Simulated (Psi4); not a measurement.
# MP3/aug-cc-pVDZ run of GeH3F (fluorogermane)

What is the vertical singlet–triplet gap of GeH3F (fluorogermane) at MP3/aug-cc-pVDZ? 

Program for the calculation: Psi4 1.11.

4 further runs of the same task are left out: 2 that didn't finish, 2 set aside as unsound or not needed.

**Experimental background.**

Vibrational spectroscopy of the gas gives all six fundamentals of this C₃ᵥ molecule, here as compiled values. The Ge–H stretches lie at 2120.6 cm⁻¹ (ν₁, a₁) and 2131.8 cm⁻¹ (ν₄, e) [1]. The GeH₃ deformations follow at 859.0 cm⁻¹ (ν₂, a₁) and 874.2 cm⁻¹ (ν₅, e), the Ge–F stretch at 689.1 cm⁻¹ (ν₃, a₁) and the GeH₃ rock at 642.5 cm⁻¹ (ν₆, e) [1]. These are observed fundamentals, so they include anharmonicity. It matters most for the Ge–H stretches, where harmonic wavenumbers lie higher by very roughly 70 cm⁻¹.

Microwave and infrared spectroscopy together give a Ge–F bond length of 1.732 Å in the gas, also a compiled value [2]. Zero-point motion generally makes a bond length derived from rotational constants slightly longer than the equilibrium one, here by perhaps a few thousandths of an ångström.

Photoelectron spectroscopy of the gas gives a compiled vertical ionisation energy of 12.3 eV for the 2e orbital [3]. The label counts valence orbitals only, since an all-electron numbering would also include e orbitals of the germanium core. The matching calculated quantity is the energy difference between cation and neutral molecule, both at the neutral geometry; an adiabatic value would also include the relaxation of the cation.

Sources

[1] a printed reference work, on vibrational frequencies of small polyatomic molecules
[2] a printed reference work, on gas-phase molecular structures, bond lengths and angles
[3] a printed reference work, on photoelectron ionization energies of small inorganic molecules

The runs below aren't set against these values.

**1. Starting point**

GeH3F has 5 atoms, charge 0, and is taken as a singlet. As SMILES, `[F][GeH3]`. The coordinates come from a PBE0-D4/def2-TZVP relaxation.

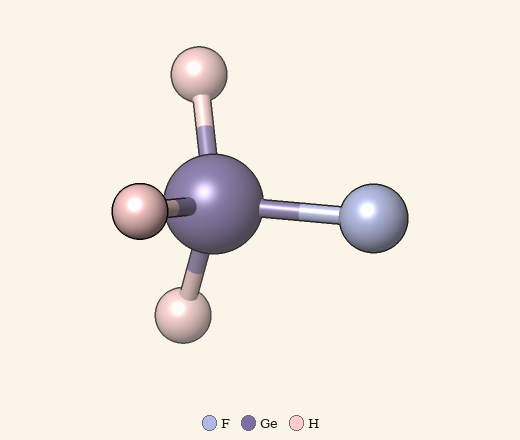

The structure, seen from a chosen angle (fluorine light blue, germanium purple, hydrogen pink).

**2. A single-point energy at MP3/aug-cc-pVDZ**

The input, fgeh3.py:

```python
import psi4

psi4.set_memory(1600000000)
psi4.set_num_threads(1)
psi4.core.set_output_file('fgeh3.out', False)

m = psi4.geometry("""
F     -1.046500     0.474300     1.162200
Ge     0.068200    -0.041600    -0.072800
H      1.331000    -0.512000     0.658600
H     -0.627800    -1.178000    -0.831200
H      0.325100     1.183600    -0.958100
symmetry c1
""")

options = {'basis': 'aug-cc-pVDZ', 'reference': 'rhf', 'puream': True, 'e_convergence': 1e-09, 'd_convergence': 1e-08, 'scf_type': 'pk', 'num_frozen_docc': 10, 'mp_type': 'conv'}
psi4.set_options(options)

E = psi4.energy("mp3", molecule=m)
print('E =', round(E, 9))
```

Run with:

```sh
python fgeh3.py
```

fgeh3.out:

```text
[...]
  Running in c1 symmetry.
[...]
  Nuclear repulsion =  126.699029936138061
[...]
  Multiplicity = 1
[...]
  Nalpha       = 22
  Nbeta        = 22
[...]
    Number of basis functions: 86
[...]
   @RHF iter   1: -2175.96580233110490   -3.86406e+00   1.33136e-02 DIIS/ADIIS
[...]
   @RHF iter  10: -2176.55824741004380   -4.82032e-11   7.09365e-09 DIIS
[...]
    Orbital Energies [Eh]
    ---------------------
    Doubly Occupied:
       1A   -405.327127     2A    -52.227030     3A    -46.316416
       4A    -46.315865     5A    -46.315864     6A    -26.268042
       7A     -7.247729     8A     -5.224312     9A     -5.221956
      10A     -5.221956    11A     -1.704762    12A     -1.690849
      13A     -1.690848    14A     -1.686006    15A     -1.686005
      16A     -1.531062    17A     -0.765679    18A     -0.627982
      19A     -0.627981    20A     -0.607001    21A     -0.486226
      22A     -0.486193
[...]
  @RHF Final Energy: -2176.55824741004380
   => Energetics <=
    Nuclear Repulsion Energy =            126.6990299361380607
    One-Electron Energy =               -3287.9607747531968016
    Two-Electron Energy =                 984.7034974070145381
    Total Energy =                      -2176.5582474100438048
[...]
 Multipole Moments:
 ------------------------------------------------------------------------------------
     Multipole            Electronic (a.u.)      Nuclear  (a.u.)        Total (a.u.)
 ------------------------------------------------------------------------------------
 L = 1.  Multiply by 2.5417464519 to convert [e a0] to [Debye]
 Dipole X            :          0.3794613            0.2320869            0.6115482
 Dipole Y            :         -0.1750277           -0.1077987           -0.2828264
 Dipole Z            :         -0.4208583           -0.2568343           -0.6776926
 Magnitude           :                                                    0.9556408
[...]
	SCS-MP2 Total Energy (a.u.)        : -2176.89575745684351
	SOS-MP2 Total Energy (a.u.)        : -2176.89421000655830
[...]
	SOS-PI-MP2 Total Energy (a.u.)     : -2176.92005328321329
[...]
	MP2 Total Energy (a.u.)            : -2176.89885235741440
[...]
	SCS-MP3 Total Energy (a.u.)        : -2176.89921100774336
[...]
	MP3 Total Energy (a.u.)            : -2176.91266656101425
[...]
```

The script printed:

```text
E = -2176.912666561
```

Wall time 18 s (1 thread of AMD EPYC 7R32 (Zen 2), shared host); peak memory 0.51 GiB.

**3. The triplet**

The input, calc.dat:

```
memory 1.6 GB

molecule {
  0 3
  F     -1.046500     0.474300     1.162200
  Ge     0.068200    -0.041600    -0.072800
  H      1.331000    -0.512000     0.658600
  H     -0.627800    -1.178000    -0.831200
  H      0.325100     1.183600    -0.958100
  symmetry c1
}

set reference uhf
set puream true
set e_convergence 1e-09
set d_convergence 1e-08
set scf_type pk
set num_frozen_docc 10
set maxiter 100
set mp_type conv

e_tot, wfn = energy('mp3/aug-cc-pVDZ', return_wfn=True)
```

Run with:

```sh
psi4 calc.dat calc.out -n 1
```

calc.out:

```text
[...]
  Running in c1 symmetry.
[...]
  Nuclear repulsion =  126.699029936138061
[...]
  Multiplicity = 3
[...]
  Nalpha       = 23
  Nbeta        = 21
[...]
    Number of basis functions: 86
[...]
   @UHF iter   1: -2175.60026582386672   -3.49852e+00   1.35365e-02 ADIIS/DIIS
[...]
   @UHF iter  36: -2176.26570266765020    4.54747e-13   9.14993e-09 DIIS
[...]
   @S^2 Observed:                2.052615215E+00
[...]
    Orbital Energies [Eh]
    ---------------------
    Alpha Occupied:
       1A   -405.367199     2A    -52.266760     3A    -46.357744
       4A    -46.356024     5A    -46.354943     6A    -26.287343
       7A     -7.289080     8A     -5.271183     9A     -5.262657
      10A     -5.260514    11A     -1.747023    12A     -1.736674
      13A     -1.731273    14A     -1.730703    15A     -1.723333
      16A     -1.558157    17A     -0.845943    18A     -0.683448
      19A     -0.669587    20A     -0.642844    21A     -0.612546
      22A     -0.523535    23A     -0.170610
    Alpha Virtual:
      24A      0.027344    25A      0.048344    26A      0.049067
[...]
  @UHF Final Energy: -2176.26570266765020
   => Energetics <=
    Nuclear Repulsion Energy =            126.6990299361380607
    One-Electron Energy =               -3286.1809231616266516
    Two-Electron Energy =                 983.2161905578384449
    Total Energy =                      -2176.2657026676497480
  UHF NO Occupations:
  HONO-2 :   21  A 1.9763099
  HONO-1 :   22  A 1.0000000
[...]
 Multipole Moments:
 ------------------------------------------------------------------------------------
     Multipole            Electronic (a.u.)      Nuclear  (a.u.)        Total (a.u.)
 ------------------------------------------------------------------------------------
 L = 1.  Multiply by 2.5417464519 to convert [e a0] to [Debye]
 Dipole X            :          0.1428083            0.2320869            0.3748951
 Dipole Y            :         -0.4605786           -0.1077987           -0.5683772
 Dipole Z            :          0.0178558           -0.2568343           -0.2389785
 Magnitude           :                                                    0.7216022
[...]
	SCS-MP2 Total Energy (a.u.)        : -2176.59913652419436
	SOS-MP2 Total Energy (a.u.)        : -2176.59432039232479
[...]
	SOS-PI-MP2 Total Energy (a.u.)     : -2176.61959867883797
[...]
	MP2 Total Energy (a.u.)            : -2176.60876878793306
[...]
	SCS-MP3 Total Energy (a.u.)        : -2176.60161988731397
[...]
	MP3 Total Energy (a.u.)            : -2176.61870224041195
[...]
```

Wall time 26 s (1 thread of AMD EPYC 7R32 (Zen 2), shared host); peak memory 0.51 GiB.

**4. What came out**

At MP3/aug-cc-pVDZ, 10 core orbitals frozen:

| quantity | value |
| --- | --- |
| singlet: total energy | -2176.91267 Eh |
| singlet: HOMO energy (Hartree–Fock orbitals) | -13.23 eV |
| singlet: LUMO energy (Hartree–Fock orbitals) | 1.01 eV |
| singlet: HOMO–LUMO gap (Hartree–Fock orbitals) | 14.24 eV |
| singlet: correlation energy (10 core orbitals frozen) | -354.4 mEh |
| triplet: total energy | -2176.61870 Eh |
| triplet: HOMO energy (Hartree–Fock orbitals) (highest over α and β) | -4.64 eV |
| triplet: correlation energy (10 core orbitals frozen) | -353.0 mEh |
| triplet: ⟨S²⟩ of the reference determinant | 2.053 |
| vertical energy of the triplet above the singlet | 7.999 eV |

**Reading.** At this shape the triplet lies 8.00 eV (772 kJ/mol) above the singlet.
